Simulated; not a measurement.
# BrCl (bromine chloride) at revPBE/def2-TZVPPD

What is the vertical electron affinity of BrCl (bromine chloride) at revPBE/def2-TZVPPD? 

Program for the calculation: unnamed code.

35 further runs of the same task are left out: 35 set aside as unsound or not needed.

**What is known from experiment.**

The values below refer to the gaseous diatomic molecule and come from reference works.

Microwave spectroscopy gives an equilibrium bond length r_e of 2.136091 ± 0.000021 Å [4]. Other compiled bond lengths are 2.138 Å [6] and 2.14 Å, the latter resting mainly on molecular spectroscopy [5]. Because r_e refers to the minimum of the potential curve, it can be compared directly with a calculated minimum, without a vibrational correction.

The energy for dissociation into gaseous Br and Cl atoms is listed as 51.5 kcal/mol at 298 K [1]. Compiled bond energies are 51.5 kcal/mol [2] and 52.1 kcal/mol [3]. The formation enthalpy at 298 K, combined with the well-known enthalpies of the atoms, leads to slightly more than 52 kcal/mol, which favours the higher figure at that temperature. A static calculation without spin–orbit coupling should give a larger well depth. Fine structure of the separated atoms, chiefly bromine, lowers the measured energy by about 4 kcal/mol, and zero-point motion lowers it by a further 0.6 kcal/mol or so. Thermal enthalpy at 298 K restores about 0.7 kcal/mol.

The standard enthalpy of formation of the gas is 14.6 kJ/mol [7], also given as 3.50 kcal/mol at 298 K [8]. At 0 K it is 5.28 kcal/mol [9]. The two temperatures involve different reference states, since bromine is liquid at 298 K and crystalline at 0 K.

The electric dipole moment has a magnitude of 0.52 D [10].

The nuclear quadrupole coupling constant eQq/h of ³⁵Cl, from hyperfine structure in the microwave rotational spectrum, is −103.6 MHz [12]; a 1955 compilation gives the same magnitude [11]. This is an early value, and later microwave work puts the magnitude roughly 1 % lower. For ⁷⁹Br the magnitude is 876.8 MHz [11].

Sources

[1] a printed reference work, on bond dissociation energies of gaseous molecules
[2] a printed reference work, on lone pairs, electronegativity and diatomic bond energies
[3] a printed reference work, on bond properties of heteronuclear diatomic molecules
[4] a printed reference work, on nuclear moments and diatomic microwave bond lengths
[5] a printed reference work, on bond energies and bond lengths of simple molecules
[6] a printed reference work, on bond force constants and lengths of diatomic molecules
[7] a printed reference work, on standard thermodynamic properties of inorganic substances
[8] a printed reference work, on thermodynamic properties of gaseous interhalogen compounds
[9] a printed reference work, on thermochemical properties of bromine and cadmium compounds
[10] a printed reference work, on molecular shape, bond polarity and dipole moments
[11] a printed reference work, on nuclear quadrupole coupling in diatomic halides
[12] a printed reference work, on nuclear quadrupole coupling constants and chemical bonding

The runs below aren't set against these values.

### Step 1. The structure to begin with

The species is BrCl (2 atoms), meant as a singlet with charge 0. As SMILES, `ClBr`. The bond length is the measured one.

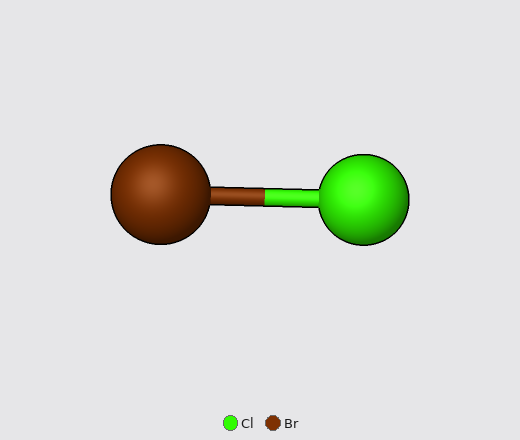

Viewed from a chosen angle; chlorine green, bromine brown.

### Step 2. The energy at revPBE/def2-TZVPPD

Input file in.yaml:

```yaml
crystal:
  periodic: [false, false, false]
  atoms:
    - {symbol: Cl, position_ang: [0.000000, 0.000000, 0.000000]}
    - {symbol: Br, position_ang: [0.000000, 0.000000, 2.136065]}
basis:
  gaussian: {orbitals: def2-TZVPPD.json}
hamiltonian: {xc: {name: revPBE}}
accuracy: high
output: {orbitals: {seedname: orbitals}}
```

The basis set def2-TZVPPD is read from a file made from the Basis Set Exchange's data (not shown).

Launch:

```bash
$ dft run in.yaml --threads 1 --pin off --max-ram 3480MiB --events-out events.jsonl --progress --plain --runs-dir runs
```

Standard output:

```text
Warning: RAYON_NUM_THREADS=1 ignored (pool sized by the plan → 1); use --threads N
Functional definition: revPBE
  name "revPBE"
  parameter kappa = 1.245
  parameter beta = 0.06672455060314922
  exchange = pbe_x(kappa = kappa, mu = beta*pi^2/3)
  correlation = pbe_c(beta = beta)
1351 factors; integrals over basis functions are off by at most 4.2e-9 eV
mean field evaluation 1: about -82560.4305 eV, gradient 1.3e1 eV
mean field evaluation 2: about -82560.1274 eV, gradient 1.6e1 eV
mean field evaluation 4: about -82560.6527 eV, gradient 7.3e-1 eV
mean field evaluation 8: about -82560.6531 eV, gradient 2.5e-2 eV
mean field evaluation 16: about -82560.6531 eV, gradient 4.3e-7 eV
mean field -82560.65305095 eV, -3034.0480380019 hartree, gradient 2.6e-8 eV, S^2 0.000000; 0 other end points of the search recorded, 0 dependent functions left out
reference -82560.65305660 eV, -3034.0480382095 hartree; 26, 26 occupied and 82, 82 virtual orbitals, 1351 factors
Total energy: -82560.65305660 eV, -3034.0480382095 hartree
```

Run time: 4.5 s. Hardware: 1 thread of Arm Neoverse V1, shared host; peak memory 0.2 GiB.

### Step 3. The doublet anion, same level

Input file in.yaml:

```yaml
basis:
  gaussian: {orbitals: def2-TZVPPD.json}
crystal:
  periodic: [false, false, false]
  atoms:
    - {symbol: Cl, position_ang: [0.000000, 0.000000, 0.000000]}
    - {symbol: Br, position_ang: [0.000000, 0.000000, 2.136065]}
total_charge: -1
magnetization: {spin_polarized: true, initial_magnetization: 1}
hamiltonian: {xc: {name: revPBE}}
accuracy: high
output: {orbitals: {seedname: orbitals}}
```

The basis set def2-TZVPPD is read from a file made from the Basis Set Exchange's data (not shown).

Launch:

```bash
$ dft run in.yaml --threads 1 --pin off --max-ram 3480MiB --events-out events.jsonl --progress --plain --runs-dir runs
```

Standard output (excerpt; [...] marks lines left out):

```text
Warning: RAYON_NUM_THREADS=1 ignored (pool sized by the plan → 1); use --threads N
[... 6 set-up lines as earlier in the session ...]
1351 factors; integrals over basis functions are off by at most 4.2e-9 eV
mean field evaluation 1: about -82557.2321 eV, gradient 3.0e1 eV
mean field evaluation 2: about -82552.4064 eV, gradient 4.8e1 eV
mean field evaluation 4: about -82561.7755 eV, gradient 2.2e0 eV
mean field evaluation 8: about -82561.7947 eV, gradient 1.1e-1 eV
mean field evaluation 16: about -82561.7948 eV, gradient 9.8e-6 eV
mean field -82561.79476556 eV, -3034.0899952400 hartree, gradient 9.8e-8 eV, S^2 0.751324; 0 other end points of the search recorded, 0 dependent functions left out
reference -82561.79476884 eV, -3034.0899953605 hartree; 27, 26 occupied and 81, 82 virtual orbitals, 1351 factors
Total energy: -82561.79476884 eV, -3034.0899953605 hartree
```

It took 7.2 s on 1 thread of Arm Neoverse V1, shared host; peak memory 0.23 GiB.

### Step 4. Summary of results

At revPBE/def2-TZVPPD:

| quantity | value |
| --- | --- |
| singlet BrCl: total energy | -3034.04804 Eh |
| singlet BrCl: HOMO energy | -7.02 eV |
| singlet BrCl: LUMO energy | -4.33 eV |
| singlet BrCl: HOMO–LUMO gap | 2.69 eV |
| doublet anion: total energy | -3034.09000 Eh |
| doublet anion: HOMO energy (highest over α and β) | 1.73 eV |
| doublet anion: LUMO energy (lowest over α and β) | 2.49 eV |
| doublet anion: ⟨S²⟩ | 0.751 |
| vertical electron affinity (to the doublet anion) | 1.142 eV |

What this shows: At fixed nuclei the extra electron is bound by 1.14 eV (26 kcal/mol). The HOMO (doublet anion) lies at positive energy, 1.73 eV, as semi-local functionals often give for anions; only total energies tell whether the electron is bound.
